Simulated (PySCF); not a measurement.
# U-wB97X-V/STO-3G run of AlO (oxoaluminum)

What is the vertical doublet–quartet gap of AlO (oxoaluminum) at U-wB97X-V/STO-3G? Input form: a Python script.

The results are computed with PySCF 2.14.0.

17 further runs of the same task are left out: 7 that didn't finish, 10 set aside as unsound or not needed.

**What is known from experiment.**

Q: How long is the bond?
A: A compiled value for the doublet Σ ground state is 1.6176 Å [4].

Q: What is known of its rotation and vibration?
A: For ²⁷Al¹⁶O in its ²Σ⁺ ground state, the compiled equilibrium rotational constant B_e is 0.6413856 cm⁻¹ [5]. The harmonic wavenumber ω_e is given as 979.49 cm⁻¹ [5] and 979.2 cm⁻¹ [1]. Both are harmonic constants, to be set beside a harmonic calculation; anharmonicity puts the observed fundamental lower by roughly 14 cm⁻¹.

Q: How strong is the bond?
A: Compiled spectroscopic data give D₀ = 4.23 × 10⁴ cm⁻¹, counted from the ground vibrational state [1]; this is about 5.2 eV. Two older compiled values lie on either side, at 106 kcal/mol (about 4.6 eV) [2] and 5.98 eV [3]. The first is preferred, since later determinations fall near 5.3 eV and the older two miss them widely.

Q: What separates D₀ from a calculated well depth?
A: Zero-point energy makes the well depth larger than D₀ by about 0.06 eV. A calculation without spin-orbit coupling adds roughly 0.02 eV more, because it misses the lowering of the separated atoms.

Q: What is the enthalpy of formation?
A: Compiled values for the gas are 91.2 kJ/mol [6] and 83.68 kJ/mol [7]. Both are old, and later evaluations are lower, near 67 kJ/mol.

Sources

[1] a printed reference work, on spectroscopic constants of ground-state diatomic molecules
[2] a printed reference work, on flame atomization and dissociation of metal compounds
[3] a printed reference work, on flame emission and atomic absorption spectrometry
[4] a printed reference work, on bond properties of heteronuclear diatomic molecules
[5] a printed reference work, on spectroscopic constants of diatomic molecules
[6] a printed reference work, on standard thermodynamic properties of inorganic substances
[7] a printed reference work, on thermochemical data of aluminium and boron compounds

This is context; the session makes no direct comparison.

### Step 1. Starting point

The species is AlO (2 atoms), meant as a doublet with charge 0. As SMILES, `[O]=[Al]`. The coordinates come from a PBE0-D4/def2-TZVP relaxation.

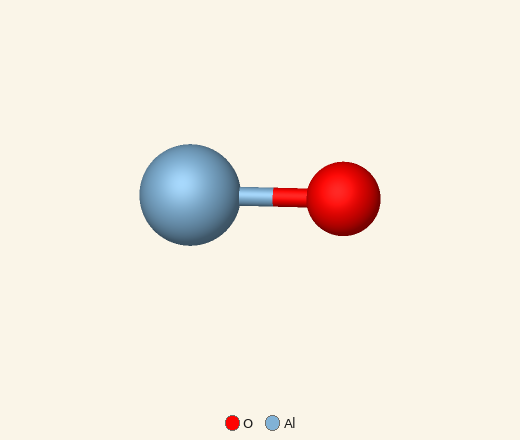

Viewed from a chosen angle; oxygen red, aluminium light blue.

### Step 2. The energy at U-wB97X-V/STO-3G

The input, geometry.xyz:

```xyz
2
AlO
O      0.000000     0.000000    -0.024920
Al     0.000000     0.000000     1.594970
```

The input, input.py:

```python
from pyscf import gto, dft

molecule = gto.Mole()
molecule.atom = 'geometry.xyz'
molecule.spin = 1
molecule.verbose = 3
molecule.max_memory = 1860
molecule.basis = 'sto-3g'
molecule.build()

mf = dft.UKS(molecule, xc='wb97x-v')
mf.grids.level = 5
mf.conv_tol = 1e-10
mf.nlcgrids.level = 1
mf.kernel()
if not mf.converged:
    mf = mf.newton().run(mf.mo_coeff, mf.mo_occ)

energy = mf.e_tot
print('Final energy', energy)
```

On the command line:

```sh
$ OMP_NUM_THREADS=1 python input.py
```

What it wrote:

```text
WARN: HOMO -0.211636373386979 >= LUMO -0.211636373386976

converged SCF energy = -313.515253198803  <S^2> = 0.75945725  2S+1 = 2.009435
Final energy -313.5152531988033
```

Wall time 6.6 s (1 thread of Arm Neoverse V2, shared host); peak memory 0.17 GiB.

### Step 3. The quartet at the same level

The input, input.py:

```python
from pyscf import gto, dft

mol = gto.M(
    atom='''
O      0.000000     0.000000    -0.024920
Al     0.000000     0.000000     1.594970
''',
    basis='sto-3g',
    spin=3,
    verbose=3,
    max_memory=1860,
)

mf = dft.UKS(mol)
mf.xc = 'wb97x-v'
mf.grids.level = 5
mf.nlcgrids.level = 1
mf.conv_tol = 1e-10
mf.kernel()
if not mf.converged:
    mf = mf.newton().run(mf.mo_coeff, mf.mo_occ)

etot = mf.e_tot
print('E(%s) = %.9f' % ('WB97X-V', etot))
```

On the command line:

```sh
$ OMP_NUM_THREADS=1 python input.py
```

What it wrote:

```text
WARN: HOMO 0.171412717681312 >= LUMO -0.430336822102287

converged SCF energy = -313.321052155117  <S^2> = 3.7529441  2S+1 = 4.0014718
E(WB97X-V) = -313.321052155
```

Wall time 6.6 s (1 thread of Arm Neoverse V2, shared host); peak memory 0.17 GiB.

### Step 4. Outcome

Level: U-wB97X-V/STO-3G.

| quantity | value |
| --- | --- |
| doublet: total energy | -313.51525 Eh |
| doublet: dipole moment | 2.45 D |
| doublet: HOMO energy (highest over α and β) | -4.73 eV |
| doublet: LUMO energy (lowest over α and β) | 3.97 eV |
| doublet: ⟨S²⟩ | 0.759 |
| quartet: total energy | -313.32105 Eh |
| quartet: dipole moment | 1.77 D |
| quartet: ⟨S²⟩ | 3.753 |
| vertical energy of the quartet above the doublet | 5.284 eV |

What this shows: At this shape the quartet lies 5.28 eV (122 kcal/mol) above the doublet. In a minimal basis such a difference can be off by several eV, whatever the method.
